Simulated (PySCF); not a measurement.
**triplet ClNO: levels of theory compared**

Wanted: a comparison of 4 runs (U-r2SCAN/STO-6G, UM06-2X/STO-6G, UPBE0/STO-6G, UCCSD(T)/STO-6G) of triplet ClNO. 

Program for the calculation: PySCF 2.14.0.

**What is known from experiment.**

Nitrosyl chloride is a bent triatomic molecule in which nitrogen is the central atom, bonded to oxygen and to chlorine. The properties below refer to the gas and are compiled values from reference works.

The Cl–N–O angle is 113.3° in the r0 structure, which is an effective geometry for the ground vibrational level [6]. The rotational constants of that level are A0 = 2.849 cm⁻¹, B0 = 0.191 cm⁻¹ and C0 = 0.179 cm⁻¹ [6]. Since B0 and C0 differ by only 0.012 cm⁻¹ while A0 is some fifteen times larger, the molecule is a near-prolate asymmetric top. Its total dipole moment is 1.9 D [5], and its first ionisation energy is 10.87 ± 0.01 eV [4].

The enthalpy of formation of the gas from the elements is 51.71 kJ/mol at 298.15 K [1]; a second work lists the standard value as 51.7 kJ/mol [3]. For the ideal gas at 0 K it is 12.83 ± 0.2 kcal/mol [2], or about 54 kJ/mol. The difference of about 2 kJ/mol between the two temperatures is in line with the heat contents involved, as the elements together take up slightly more heat on warming than the compound does. Zero-point motion makes the 0 K enthalpy higher, by roughly 0.7 kcal/mol, than the static energy difference between the molecule and its elements.

Sources

[1] a printed reference work, on standard thermodynamic data of inorganic substances
[2] a printed reference work, on enthalpies of formation of small gas molecules
[3] a printed reference work, on standard thermodynamic properties of inorganic substances
[4] a printed reference work, on gas-phase ionization energies and ion thermochemistry of chlorine compounds
[5] a printed reference work, on dielectric and surface properties of inorganic substances
[6] a printed reference work, on rotational constants and geometry of small molecules

The runs below aren't set against these values.

## 1. Starting point

The species is ClNO (3 atoms), typed as a triplet with charge 0. SMILES of the parent species: `O=NCl`. The coordinates come from a PBE0-D4/def2-TZVP relaxation. That shape belongs to the parent species and isn't relaxed for this state.

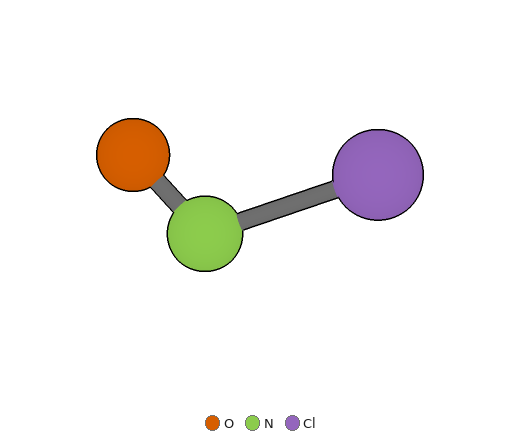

The structure, seen from a chosen angle (oxygen orange, nitrogen green, chlorine purple).

## 2. A single-point energy at U-r2SCAN/STO-6G (run 1)

Contents of mol.xyz:

```xyz
3

O      1.000080    -0.338330     0.513880
N      0.052050    -0.599550    -0.035840
Cl    -1.052130     0.937900    -0.478040
```

Contents of calc.py:

```python
from pyscf import gto, dft

mol = gto.M(
    atom='mol.xyz',
    spin=2,
    basis='sto-6g',
    verbose=3,
    max_memory=1860,
    charge=0,
)

calc0 = dft.UKS(mol, xc='r2scan')
calc0.grids.level = 5
calc0.conv_tol = 1e-10
calc0.kernel()
if not calc0.converged:
    calc0 = calc0.newton().run(calc0.mo_coeff, calc0.mo_occ)

etot = calc0.e_tot
print('E = %.10f Eh' % etot)
```

Run with:

```sh
$ OMP_NUM_THREADS=1 python calc.py
```

Standard output:

```text
WARN: HOMO -0.0882821593427703 >= LUMO -0.288924832897112

WARN: HOMO -0.13689685005713 >= LUMO -0.172453181163166

WARN: HOMO -0.114571006263344 >= LUMO -0.170822950029731

WARN: HOMO -0.0920901591817711 >= LUMO -0.167858437573607

WARN: HOMO -0.0984002657136394 >= LUMO -0.168154538673861

WARN: HOMO -0.0981901631970441 >= LUMO -0.167968393888188

WARN: HOMO -0.0980536882553311 >= LUMO -0.167805280760272

WARN: HOMO -0.0980382182522893 >= LUMO -0.167788560798404

WARN: HOMO -0.098044237077095 >= LUMO -0.167790498695168

WARN: HOMO -0.0980448997889083 >= LUMO -0.167790738909767

WARN: HOMO -0.0980450237853601 >= LUMO -0.167790747373149

converged SCF energy = -587.872347278001  <S^2> = 2.0038052  2S+1 = 3.0025357
E = -587.8723472780 Eh
```

Wall time 6.6 s (1 thread of Arm Neoverse V1, shared host); peak memory 0.21 GiB.

## 3. A single-point energy at UM06-2X/STO-6G (run 2)

Contents of calc.py:

```python
from pyscf import gto, dft

mol = gto.Mole()
mol.atom = '''
O      1.889877    -0.639351     0.971092
N      0.098360    -1.132985    -0.067728
Cl    -1.988238     1.772374    -0.903365
'''
mol.basis = 'sto-6g'
mol.max_memory = 1860
mol.unit = 'bohr'
mol.charge = 0
mol.verbose = 4
mol.spin = 2
mol.build()

mf = dft.UKS(mol)
mf.xc = 'm06-2x'
mf.grids.level = 5
mf.conv_tol = 1e-10
mf.kernel()
if not mf.converged:
    mf = mf.newton().run(mf.mo_coeff, mf.mo_occ)

energy = mf.e_tot
print('E(%s) = %.9f' % ('M06-2X', energy))
```

Run with:

```sh
$ OMP_NUM_THREADS=1 python calc.py
```

Standard output:

```text
PySCF version 2.14.0

[... 53 lines left out ...]
WARN: HOMO -0.0553834824494596 >= LUMO -0.299066406336564
[... 50 lines left out ...]
converged SCF energy = -587.830862723406  <S^2> = 2.0078338  2S+1 = 3.005218
E(M06-2X) = -587.830862723
```

Wall time 7.2 s (1 thread of Arm Neoverse V1, shared host); peak memory 0.21 GiB.

## 4. The energy at UPBE0/STO-6G (run 3)

Contents of job.py:

```python
from pyscf import gto, dft

mol = gto.Mole()
mol.atom = '''
O      1.889877    -0.639351     0.971092
N      0.098360    -1.132985    -0.067728
Cl    -1.988238     1.772374    -0.903365
'''
mol.spin = 2
mol.max_memory = 1860
mol.unit = 'bohr'
mol.verbose = 3
mol.basis = 'sto-6g'
mol.build()

mf = dft.UKS(mol, xc='pbe0')
mf.grids.level = 5
mf.conv_tol = 1e-10
mf.kernel()
if not mf.converged:
    mf = mf.newton().run(mf.mo_coeff, mf.mo_occ)

e_tot = mf.e_tot
print('Final energy', e_tot)
```

Run with:

```sh
$ OMP_NUM_THREADS=1 python job.py
```

Standard output:

```text
WARN: HOMO -0.0746205356478287 >= LUMO -0.293863617709061

converged SCF energy = -587.650885955186  <S^2> = 2.0083114  2S+1 = 3.0055359
Final energy -587.650885955186
```

Wall time 5.1 s (1 thread of Arm Neoverse V1, shared host); peak memory 0.2 GiB.

## 5. A single-point energy at UCCSD(T)/STO-6G (run 4)

Contents of geometry.xyz:

```xyz
3
ClNO
O      1.000080    -0.338330     0.513880
N      0.052050    -0.599550    -0.035840
Cl    -1.052130     0.937900    -0.478040
```

Contents of calc.py:

```python
from pyscf import gto, scf, cc

mol = gto.M(
    atom='geometry.xyz',
    verbose=3,
    basis='sto-6g',
    charge=0,
    max_memory=1860,
    spin=2,
)

mf = scf.UHF(mol)
mf.conv_tol = 1e-10
mf.kernel()
if not mf.converged:
    mf = mf.newton().run(mf.mo_coeff, mf.mo_occ)

mycc = cc.CCSD(mf, frozen=7)
mycc.kernel()
e_t = mycc.ccsd_t()
energy = mycc.e_tot + e_t
print('Final energy', energy)
```

Run with:

```sh
$ OMP_NUM_THREADS=1 python calc.py
```

Standard output:

```text
WARN: HOMO 0.0104482331858498 >= LUMO -0.295128701844287

converged SCF energy = -586.673150459367  <S^2> = 2.1138035  2S+1 = 3.0749332
E(UCCSD) = -586.7912079073897  E_corr = -0.1180574480224774
UCCSD(T) correction = -0.00251413705197327
Final energy -586.7937220444417
```

Run time: 1.1 s. Hardware: 1 thread of Arm Neoverse V1, shared host; peak memory 0.1 GiB.

## 6. Overview of the runs

```csv
run,level,integration grid,frozen core orbitals,energy (Eh),dipole moment (D) of the reference,HOMO energy (eV),⟨S²⟩,wall time
1,U-r2SCAN/STO-6G,5,–,-587.872347,0.77,-2.67,2.004,6.6 s
2,UM06-2X/STO-6G,5,–,-587.830863,0.81,-5.93,2.008,7.2 s
3,UPBE0/STO-6G,5,–,-587.650886,0.78,-4.27,2.008,5.1 s
4,UCCSD(T)/STO-6G,–,7,-586.793722,0.74,-9.57,2.114,1.1 s
```

## 7. Outcome

| quantity | value |
| --- | --- |
| run 4: total energy | -586.79372 Eh |
| run 4: dipole moment (Hartree–Fock density) | 0.74 D |
| run 4: HOMO energy (Hartree–Fock orbitals) (highest over α and β) | -9.57 eV |
| run 4: LUMO energy (Hartree–Fock orbitals) (lowest over α and β) | 2.04 eV |
| run 4: correlation energy (7 core orbitals frozen) | -120.6 mEh |
| run 4: (T) correction | -2.51 mEh |
| run 4: ⟨S²⟩ | 2.114 |
| run 4: T1 diagnostic | 0.033 |

Among the runs that give it from their own density at one geometry, the dipole moment runs from 0.77 D (U-r2SCAN/STO-6G) to 0.81 D (UM06-2X/STO-6G). Totals of different functionals can't be ranked against each other. Spin contamination: run 4 ⟨S²⟩ = 2.11. All runs together took 20 s, the longest 7.2 s.
